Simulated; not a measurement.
**SiH3 (SMILES [SiH3]) at 6 levels**

Aim: a comparison of 6 runs (UHF/6-31G*, UBHLYP/3-21G, U-revPBE/6-31G*, UCAM-B3LYP/6-31G*, UHSE06/6-31G*, RPA@PBE/6-31G*) of SiH3. 

The results are computed with an electronic-structure code.

61 further runs of the same task are left out: 61 set aside as unsound or not needed.

**What is known from experiment.**

The silyl radical is a pyramid of $C_{3v}$ symmetry with three Si–H bonds and an unpaired electron in a silicon orbital of mixed 3s and 3p character; the values below are compiled ones from reference works. The 3p part of that orbital appears in ESR of the radical isolated in krypton, where the $^{29}\mathrm{Si}$ anisotropic coupling constant $B$ has a magnitude of $24$ G [5]. The isotropic $^{1}\mathrm{H}$ coupling of the matrix-trapped radical is $8.1$ G [6]. In krypton the radical rotates, and the observed $g_\perp = 2.005$ and $g_\parallel = 2.007$ [5] are motional averages, not the principal values of a fixed molecule.

The pyramid inverts through a planar form, and its umbrella mode $\nu_2$ ($A_1$) lies at $727.9\ \mathrm{cm^{-1}}$ in the gas [4]. This is an anharmonic interval in a double-well potential, so a harmonic frequency computed at the pyramidal minimum should lie above it.

For the energy of the bonds, the enthalpy of formation of the gas at $298$ K is given as $205.4 \pm 13$ kJ/mol [1] and as $200.4 \pm 2.5$ kJ/mol [2], which agree within their uncertainties. The $\mathrm{H_2Si{-}H}$ dissociation energy is listed as $268$ kJ/mol [3], which is low against the usual value of about $290$ kJ/mol and is doubtful as a benchmark. Adding an electron to the half-filled orbital releases $1.406$ eV, the electron affinity [3].

Sources

[1] a printed reference work, on heats of formation of free radicals
[2] a printed reference work, on enthalpies of formation of free radicals
[3] a printed reference work, on structure and properties of AH3 type molecules
[4] a printed reference work, on vibrational frequencies of pyramidal XH3 molecules
[5] a printed reference work, on ESR of matrix-isolated Group IV hydride radicals
[6] a printed reference work, on EPR hyperfine couplings of small inorganic radicals

The runs below aren't set against these values.

### 1 Starting point

SiH3 has 4 atoms, charge 0, and is taken as a doublet. SMILES: `[SiH3]`. The H2–Si1 distance was set to 2.173 Å, away from the relaxed value. At this shape a bond of the SMILES string is far longer than usual.

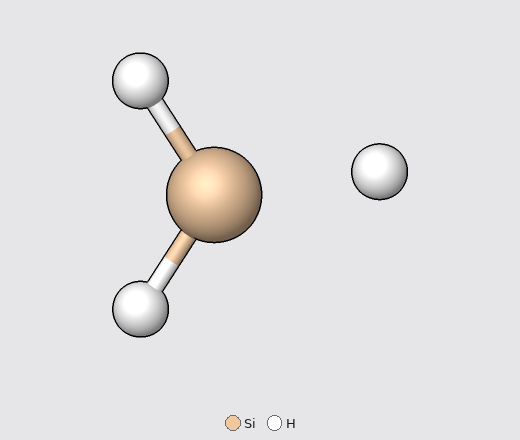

Viewed from a chosen angle; silicon light orange, hydrogen white.

### 2 A single-point energy at UHF/6-31G(d) (spherical functions) (run 1)

Contents of molecule.yaml:

```yaml
crystal:
  periodic: [false, false, false]
  atoms:
    - symbol: Si
      position_ang: [0.016295, -0.359221, -0.725422]
    - symbol: H
      position_ang: [0.587110, 0.661780, 1.105640]
    - symbol: H
      position_ang: [-0.385225, -1.741911, -0.566942]
    - symbol: H
      position_ang: [-0.788975, 0.418389, -1.644272]
basis:
  gaussian:
    orbitals: 6-31G_st_-spherical.json
magnetization:
  spin_polarized: true
  initial_magnetization: 1
hamiltonian:
  xc: hf
accuracy: high
```

The basis set 6-31G* is read from a file made from the Basis Set Exchange's data (not shown).

Run with:

```
dft run molecule.yaml --threads 1 --pin off --max-ram 2610MiB --events-out events.jsonl --progress --plain --runs-dir runs
```

What it wrote:

```text
Warning: RAYON_NUM_THREADS=1 ignored (pool sized by the plan → 1); use --threads N
Functional definition: HF
  name "HF"
  exchange = exact_x
  correlation = 0
451 factors; integrals over basis functions are off by at most 3.5e-9 eV
mean field evaluation 1: about -7904.9829 eV, gradient 6.4e0 eV
mean field evaluation 2: about -7905.0147 eV, gradient 6.5e0 eV
mean field evaluation 4: about -7905.5918 eV, gradient 6.1e-1 eV
mean field evaluation 8: about -7905.6025 eV, gradient 4.8e-2 eV
mean field evaluation 16: about -7905.6158 eV, gradient 2.5e-1 eV
mean field evaluation 32: about -7905.6447 eV, gradient 9.8e-2 eV
mean field evaluation 64: about -7894.1278 eV, gradient 1.4e1 eV
mean field evaluation 96: about -7894.7060 eV, gradient 1.2e1 eV
mean field evaluation 128: about -7905.6098 eV, gradient 6.0e-1 eV
mean field -7905.64564151 eV, -290.5271186863 hartree, gradient 7.5e-8 eV, S^2 0.970133; 4 other end points of the search recorded, 0 dependent functions left out
reference -7905.64564151 eV, -290.5271186863 hartree; 9, 8 occupied and 15, 16 virtual orbitals, 451 factors
Total energy: -7905.64564151 eV, -290.5271186863 hartree
```

Wall time 0.28 s (1 thread of Arm Neoverse V2, shared host).

### 3 The energy at UBHLYP/3-21G (run 2)

Contents of run.yaml:

```yaml
crystal:
  periodic: [false, false, false]
  atoms:
    - {symbol: Si, position_ang: [0.016295, -0.359221, -0.725422]}
    - {symbol: H, position_ang: [0.587110, 0.661780, 1.105640]}
    - {symbol: H, position_ang: [-0.385225, -1.741911, -0.566942]}
    - {symbol: H, position_ang: [-0.788975, 0.418389, -1.644272]}
basis:
  gaussian:
    orbitals: 3-21G.json
hamiltonian:
  xc: {name: BHLYP}
magnetization:
  spin_polarized: true
  initial_magnetization: 1
accuracy: high
```

The basis set 3-21G is read from a file made from the Basis Set Exchange's data (not shown).

Run with:

```
dft run run.yaml --threads 1 --pin off --max-ram 2610MiB --events-out events.jsonl --progress --plain --runs-dir runs
```

What it wrote:

```text
Warning: RAYON_NUM_THREADS=1 ignored (pool sized by the plan → 1); use --threads N
Functional definition: BHLYP
  name "BHLYP"
  parameter a = 0.5
  exchange = (1 - a)*b88_x + a*exact_x
  correlation = lyp_c
373 factors; integrals over basis functions are off by at most 2.8e-9 eV
mean field evaluation 1: about -7880.5207 eV, gradient 2.5e0 eV
mean field evaluation 2: about -7880.6257 eV, gradient 7.2e-1 eV
mean field evaluation 4: about -7880.6403 eV, gradient 1.5e-1 eV
mean field evaluation 8: about -7880.6369 eV, gradient 3.6e-2 eV
mean field evaluation 16: about -7880.6372 eV, gradient 3.8e-5 eV
mean field -7880.63723737 eV, -289.6080767856 hartree, gradient 8.7e-8 eV, S^2 0.751065; 2 other end points of the search recorded, 0 dependent functions left out
reference -7880.63725811 eV, -289.6080775477 hartree; 9, 8 occupied and 10, 11 virtual orbitals, 373 factors
Total energy: -7880.63725811 eV, -289.6080775477 hartree
```

Wall time 1.2 s (1 thread of Arm Neoverse V2, shared host); peak memory 0.11 GiB.

Runs 3 to 5 aren't shown in full; the table further down has their settings and results.

### 4 A single-point energy at RPA@PBE/6-31G(d) (spherical functions) (run 6)

Changes to run.yaml since step 3:

```diff
@@ -9,5 +9,3 @@
   gaussian:
-    orbitals: 3-21G.json
-hamiltonian:
-  xc: {name: BHLYP}
+    orbitals: 6-31G_st_-spherical.json
 magnetization:
@@ -15,2 +13,7 @@
   initial_magnetization: 1
+hamiltonian:
+  xc: {name: PBE}
+correlation:
+  method: rpa
+  frozen_orbitals: {H: 0, Si: 5}
 accuracy: high
```

The basis set 6-31G* is read from a file made from the Basis Set Exchange's data (not shown).

Run with:

```
dft run run.yaml --threads 1 --pin off --max-ram 2610MiB --events-out events.jsonl --progress --plain --runs-dir runs
```

What it wrote:

```text
Warning: RAYON_NUM_THREADS=1 ignored (pool sized by the plan → 1); use --threads N
Functional definition: PBE
  name "PBE"
  parameter kappa = 0.804
  parameter beta = 0.06672455060314922
  exchange = pbe_x(kappa = kappa, mu = beta*pi^2/3)
  correlation = pbe_c(beta = beta)
451 factors; integrals over basis functions are off by at most 3.5e-9 eV
mean field evaluation 1: about -7917.6573 eV, gradient 5.8e0 eV
mean field evaluation 2: about -7917.6501 eV, gradient 5.8e0 eV
mean field evaluation 4: about -7917.9068 eV, gradient 2.7e0 eV
mean field evaluation 8: about -7918.0028 eV, gradient 3.4e-2 eV
mean field evaluation 16: about -7918.0029 eV, gradient 4.1e-6 eV
mean field -7918.00288201 eV, -290.9812388989 hartree, gradient 2.1e-8 eV, S^2 0.752873; 0 other end points of the search recorded, 0 dependent functions left out
5 core orbitals not correlated: weight in the atoms' cores, before any rotation towards them, 1.000 or more for the frozen orbitals, at most 0.000 for the correlated occupied ones
reference -7905.27311674 eV, -290.5134286538 hartree; 4, 3 occupied and 15, 16 virtual orbitals, 451 factors
Total energy: -7910.13260135 eV, -290.6920114191 hartree
```

Run time: 1.4 s. Hardware: 1 thread of Arm Neoverse V2, shared host; peak memory 0.12 GiB.

### 5 All runs side by side

```tsv
run	level	frozen core orbitals	energy (Eh)	⟨S²⟩	wall time
1	UHF/6-31G* (spherical functions)	–	-290.527119	0.970	0.28 s
2	UBHLYP/3-21G	–	-289.608078	0.751	1.2 s
3	U-revPBE/6-31G* (spherical functions)	–	-291.083543	0.753	1.2 s
4	UCAM-B3LYP/6-31G* (spherical functions)	–	-291.134702	0.752	2.5 s
5	UHSE06/6-31G* (spherical functions)	–	-291.002456	0.753	2.1 s
6	RPA@PBE/6-31G* (spherical functions)	5	-290.692011	0.753	1.4 s
```

### 6 Summary of results

| quantity | value |
| --- | --- |
| run 6: total energy | -290.69201 Eh |
| run 6: RPA correlation energy (valence) | -178.6 mEh |
| run 6: ⟨S²⟩ of the reference determinant | 0.753 |

Totals of different functionals can't be ranked against each other. Spin contamination of the reference: run 1 ⟨S²⟩ = 0.97. All runs together took 8.6 s, the longest 2.5 s.
